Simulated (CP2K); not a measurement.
# PBE0/TZV2P-MOLOPT-PBE0-GTH (core potential) run of BCl3 (boron trichloride)

What is the vertical ionisation energy of BCl3 (boron trichloride) at PBE0/TZV2P-MOLOPT-PBE0-GTH (core potential)? 

Program for the calculation: CP2K 2026.2.

2 further runs of the same task are left out: 1 that didn't finish, 1 set aside as unsound or not needed.

**What is known from experiment.**

Boron trichloride is a planar, trigonal molecule (D₃h) in which three equal B–Cl σ bonds are supplemented by π donation from chlorine into the otherwise empty boron p orbital.

The bond length from gas electron diffraction is 1.742 Å [6]. An older compiled value, 1.72 ± 0.01 Å [5], is short against the modern distance of about 1.74 Å, and the diffraction value is to be preferred. Being averaged over vibration, the latter exceeds the equilibrium distance by some thousandths of an ångström, which matters at the precision quoted.

The π system and the chlorine lone pairs appear in compiled ultraviolet photoelectron data for the gas. The first ionisation, from the in-plane lone-pair orbital 1a₂′, has an adiabatic energy of 11.64 ± 0.02 eV and a vertical energy of 11.73 ± 0.01 eV [4]. For the band assigned to 1e″, the out-of-plane lone pairs, the corresponding energies are 12.19 ± 0.04 and 12.39 ± 0.02 eV [4]; this assignment is disputed, and another study gives the band to the in-plane orbital 3e′. The π-bonding orbital 1a₂″ follows at 14.22 ± 0.02 eV adiabatic and 14.42 ± 0.01 eV vertical [4]. The vertical energies are the ones to set beside a calculation that keeps the cation at the neutral geometry; the adiabatic ones call for a relaxed cation.

The strength of the bonds is reflected in the enthalpy of formation of the gas from the elements, compiled as −96.5 kcal/mol at 298 K [1, 2]. The value of −403.76 kJ/mol in another reference work [3] is the same figure in other units, so the three entries are best counted as one.

Sources

[1] a printed reference work, on thermochemical data for barium, beryllium, bismuth, boron compounds
[2] a printed reference work, on standard thermodynamic properties of inorganic and organic compounds
[3] a printed reference work, on standard thermodynamic data of inorganic and organic substances
[4] a printed reference work, on ultraviolet photoelectron ionization energies of small molecules
[5] a printed reference work, on bond lengths and angles of inorganic molecules
[6] a printed reference work, on gas-phase structures of small inorganic molecules

This is context; the session makes no direct comparison.

## 1. The molecule

BCl3: 4 atoms, total charge 0, spin state singlet. SMILES: `ClB(Cl)Cl`. The coordinates come from a PBE0-D4/def2-TZVP relaxation.

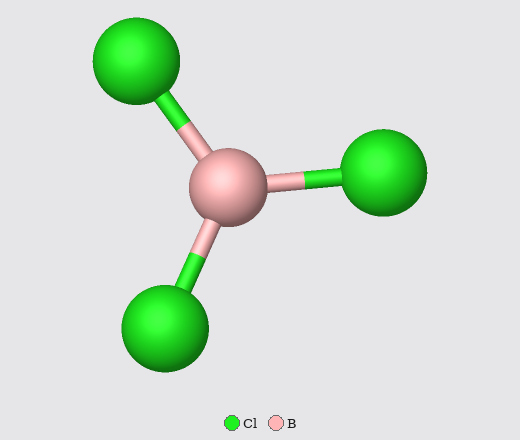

The structure, seen from a chosen angle (chlorine green, boron pink).

## 2. The energy at PBE0/TZV2P-MOLOPT-PBE0-GTH (core potential)

molecule.xyz

```xyz
4

Cl    -0.257920     0.516440     1.638340
B      0.000000     0.000000    -0.000010
Cl     0.942010    -1.423060    -0.324000
Cl    -0.684100     0.906610    -1.314320
```

qs.inp

```
&GLOBAL
    PROJECT_NAME qs
    RUN_TYPE ENERGY
    PRINT_LEVEL MEDIUM
&END GLOBAL

&FORCE_EVAL
    METHOD QS
    &DFT
        BASIS_SET_FILE_NAME BASIS_MOLOPT_UZH
        BASIS_SET_FILE_NAME BASIS_ADMM_UZH
        POTENTIAL_FILE_NAME POTENTIAL_UZH
        # Quickstep
        &QS
            METHOD GPW
            EPS_DEFAULT 1.0E-10
        &END QS
        &MGRID
            CUTOFF 400
            REL_CUTOFF 50
            NGRIDS 4
        &END MGRID
        &POISSON
            PERIODIC NONE
            POISSON_SOLVER MULTIPOLE
        &END POISSON
        # SCF settings
        &SCF
            SCF_GUESS ATOMIC
            EPS_SCF 1.0E-06
            MAX_SCF 40
            &OT
                MINIMIZER CG
                PRECONDITIONER FULL_SINGLE_INVERSE
            &END OT
            &OUTER_SCF
                EPS_SCF 1.0E-06
                MAX_SCF 10
            &END OUTER_SCF
        &END SCF
        &XC
            &XC_FUNCTIONAL
                &PBE
                    SCALE_X 0.75
                    SCALE_C 1.0
                &END PBE
            &END XC_FUNCTIONAL
            &HF
                FRACTION 0.25
                &SCREENING
                    EPS_SCHWARZ 1.0E-09
                &END SCREENING
                &MEMORY
                    MAX_MEMORY 1050
                &END MEMORY
            &END HF
        &END XC
        &AUXILIARY_DENSITY_MATRIX_METHOD
            ADMM_TYPE ADMMS
            EXCH_CORRECTION_FUNC PBEX
        &END AUXILIARY_DENSITY_MATRIX_METHOD
        &PRINT
            &MOMENTS
                PERIODIC F
                REFERENCE COM
                MAX_MOMENT 1
            &END MOMENTS
            &MO_CUBES
                NLUMO 3
                NHOMO -1
                WRITE_CUBE F
            &END MO_CUBES
            &HIRSHFELD OFF
            &END HIRSHFELD
        &END PRINT
    &END DFT
    # structure
    &SUBSYS
        # box in angstrom
        &CELL
            ABC 8.6 9.3 10
            PERIODIC NONE
        &END CELL
        &TOPOLOGY
            COORD_FILE_NAME molecule.xyz
            COORD_FILE_FORMAT XYZ
            &CENTER_COORDINATES
            &END CENTER_COORDINATES
        &END TOPOLOGY
        &KIND Cl
            BASIS_SET ORB TZV2P-MOLOPT-PBE0-GTH-q7
            BASIS_SET AUX_FIT admm-tzp-q7
            POTENTIAL GTH-PBE0-q7
        &END KIND
        &KIND B
            BASIS_SET ORB TZV2P-MOLOPT-PBE0-GTH-q3
            BASIS_SET AUX_FIT admm-tzp-q3
            POTENTIAL GTH-PBE0-q3
        &END KIND
    &END SUBSYS
&END FORCE_EVAL
```

Run with:

```sh
OMP_NUM_THREADS=1 cp2k.psmp -i qs.inp > qs.out 2>&1
```

Log, cut to the lines that bear on the results:

```text
CP2K| version string:                                       CP2K version 2026.2
[...]
 GLOBAL| Method name                                                        CP2K
[...]
 GLOBAL| Run type                                                         ENERGY
[...]
 DFT| Spin restricted Kohn-Sham (RKS) calculation                            RKS
 DFT| Multiplicity                                                             1
[...]
 DFT| Charge                                                                   0
[...]
 FUNCTIONAL| PBE:
 QS| Method:                                                                 GPW
[...]
 QS| Density cutoff [a.u.]:                                                200.0
[...]
 QS| Relative density cutoff [a.u.]:                                        25.0
[...]
                             - Atoms:                                          4
[...]
                             - Spherical basis functions:                    116
[...]
 Number of electrons:                                                         24
[...]
     1 OT CG       0.80E-01    2.7     0.12047659       -46.5210829051 -4.65E+01
[...]
    21 OT CG       0.11E+00    2.1     0.00000098       -47.9217764183 -2.00E-10
  *** SCF run converged in    21 steps ***
[...]
  Overlap energy of the core charge distribution:               0.00000022735509
  Self energy of the core charge distribution:               -106.73950248011282
  Core Hamiltonian energy:                                     25.10519135831360
  Hartree energy:                                              43.52627595787007
  Exchange-correlation energy:                                 -7.57125846297005
  Hartree-Fock Exchange energy:                                -2.24248301872432
  Total energy:                                               -47.92177641826843
[...]
                     Mulliken Population Analysis
 #  Atom  Element  Kind  Atomic population                           Net charge
       1     Cl       1          7.167131                             -0.167131
       2     B        2          2.497669                              0.502331
       3     Cl       1          7.167055                             -0.167055
       4     Cl       1          7.168145                             -0.168145
 # Total charge                             24.000000                  0.000000
[...]
  Dipole moment [Debye]
    X=  0.4197672E-02 Y= -0.8893099E-02 Z=  0.7453277E-02  Total=      0.0123393
[...]
 HOMO - LUMO gap [eV] :    7.419940
 ENERGY| Total FORCE_EVAL ( QS ) energy [hartree]            -47.921776418268429
[...]
```

Run time: 74 s. Hardware: 1 thread of Arm Neoverse V1, shared host; peak memory 0.81 GiB.

## 3. The doublet cation at the same level

gas.inp

```
&GLOBAL
  PROJECT_NAME gas
  RUN_TYPE ENERGY
  PRINT_LEVEL MEDIUM
&END GLOBAL
&FORCE_EVAL
  METHOD QUICKSTEP
  &DFT
    BASIS_SET_FILE_NAME BASIS_MOLOPT_UZH
    BASIS_SET_FILE_NAME BASIS_ADMM_UZH
    POTENTIAL_FILE_NAME POTENTIAL_UZH
    CHARGE 1
    MULTIPLICITY 2
    UKS T
    # Quickstep
    &QS
      METHOD GPW
      EPS_DEFAULT 1.0E-10
    &END QS
    # plane-wave cutoff in Ry
    &MGRID
      CUTOFF 400
      REL_CUTOFF 50
      NGRIDS 4
    &END MGRID
    # cluster boundary conditions
    &POISSON
      PERIODIC NONE
      POISSON_SOLVER MULTIPOLE
    &END POISSON
    &SCF
      SCF_GUESS ATOMIC
      EPS_SCF 1.0E-06
      MAX_SCF 100
      ADDED_MOS 10
      &DIAGONALIZATION
        ALGORITHM STANDARD
      &END DIAGONALIZATION
      &MIXING
        METHOD DIRECT_P_MIXING
        ALPHA 0.4
      &END MIXING
    &END SCF
    # functional
    &XC
      &XC_FUNCTIONAL
        &PBE
          SCALE_X 0.75
          SCALE_C 1.0
        &END PBE
      &END XC_FUNCTIONAL
      # exact exchange
      &HF
        FRACTION 0.25
        &SCREENING
          EPS_SCHWARZ 1.0E-09
        &END SCREENING
        &MEMORY
          MAX_MEMORY 1050
        &END MEMORY
      &END HF
    &END XC
    &AUXILIARY_DENSITY_MATRIX_METHOD
      ADMM_TYPE ADMMS
      EXCH_CORRECTION_FUNC PBEX
    &END AUXILIARY_DENSITY_MATRIX_METHOD
    # extra output
    &PRINT
      &MOMENTS
        PERIODIC F
        REFERENCE COM
        MAX_MOMENT 1
      &END MOMENTS
      &MO ON
        ENERGIES T
        OCCUPATION_NUMBERS T
        NDIGITS 6
        &EACH
          QS_SCF 0
        &END EACH
        ADD_LAST NUMERIC
      &END MO
      &HIRSHFELD OFF
      &END HIRSHFELD
    &END PRINT
  &END DFT
  # atoms, cell and kinds
  &SUBSYS
    &CELL
      ABC 8.6 9.3 10
      PERIODIC NONE
    &END CELL
    &COORD
      Cl    -0.257920     0.516440     1.638340
      B      0.000000     0.000000    -0.000010
      Cl     0.942010    -1.423060    -0.324000
      Cl    -0.684100     0.906610    -1.314320
    &END COORD
    &TOPOLOGY
      &CENTER_COORDINATES
      &END CENTER_COORDINATES
    &END TOPOLOGY
    &KIND Cl
      BASIS_SET ORB TZV2P-MOLOPT-PBE0-GTH-q7
      BASIS_SET AUX_FIT admm-tzp-q7
      POTENTIAL GTH-PBE0-q7
    &END KIND
    &KIND B
      BASIS_SET ORB TZV2P-MOLOPT-PBE0-GTH-q3
      BASIS_SET AUX_FIT admm-tzp-q3
      POTENTIAL GTH-PBE0-q3
    &END KIND
  &END SUBSYS
&END FORCE_EVAL
```

Run with:

```sh
OMP_NUM_THREADS=1 cp2k.psmp -i gas.inp -o gas.out
```

Log, cut to the lines that bear on the results:

```text
CP2K| version string:                                       CP2K version 2026.2
[...]
 GLOBAL| Method name                                                        CP2K
[...]
 GLOBAL| Run type                                                         ENERGY
[...]
 DFT| Spin unrestricted (spin-polarized) Kohn-Sham calculation               UKS
 DFT| Multiplicity                                                             2
[...]
 DFT| Charge                                                                   1
[...]
 FUNCTIONAL| PBE:
 QS| Method:                                                                 GPW
[...]
 QS| Density cutoff [a.u.]:                                                200.0
[...]
 QS| Relative density cutoff [a.u.]:                                        25.0
[...]
                             - Atoms:                                          4
[...]
                             - Spherical basis functions:                    116
[...]
 Number of electrons:                                                         12
[...]
     1 P_Mix/Diag. 0.40E+00    5.9     0.71313937       -45.9184041461 -4.59E+01
[...]
    47 DIIS/Diag.  0.26E-06    5.3     0.00000095       -47.5083722914 -3.27E-13
  *** SCF run converged in    47 steps ***
[...]
  Overlap energy of the core charge distribution:               0.00000022735509
  Self energy of the core charge distribution:               -106.73950248011282
  Core Hamiltonian energy:                                     24.72067162546623
  Hartree energy:                                              43.94968735293904
  Exchange-correlation energy:                                 -7.29529501434180
  Hartree-Fock Exchange energy:                                -2.14393400272910
  Total energy:                                               -47.50837229142337
[...]
  Ideal and single determinant S**2 :                    0.750000       0.755529
[...]
  Dipole moment [Debye]
    X=  0.1136901E-01 Y= -0.1937442E-01 Z=  0.7679850E-02  Total=      0.0237403
 ENERGY| Total FORCE_EVAL ( QS ) energy [hartree]            -47.508372291423370
[...]
```

It took 4.2 min on 1 thread of Arm Neoverse V1, shared host; peak memory 1.1 GiB.

## 4. Summary of results

Level: PBE0/TZV2P-MOLOPT-PBE0-GTH (core potential).

```
                                          quantity         value
                        singlet BCl3: total energy  -47.92178 Eh
                       singlet BCl3: dipole moment        0.01 D
                         singlet BCl3: HOMO energy      -9.03 eV
                         singlet BCl3: LUMO energy      -1.61 eV
                       singlet BCl3: HOMO–LUMO gap       7.42 eV
                      doublet cation: total energy  -47.50837 Eh
doublet cation: HOMO energy (highest over α and β)     -15.72 eV
 doublet cation: LUMO energy (lowest over α and β)     -13.47 eV
                              doublet cation: ⟨S²⟩         0.756
vertical ionisation energy (to the doublet cation)     11.249 eV
```

In words: The vertical ionisation energy comes to 11.25 eV (259 kcal/mol). −ε(HOMO) before ionisation, 9.03 eV, is 2.22 eV below this ionisation energy.
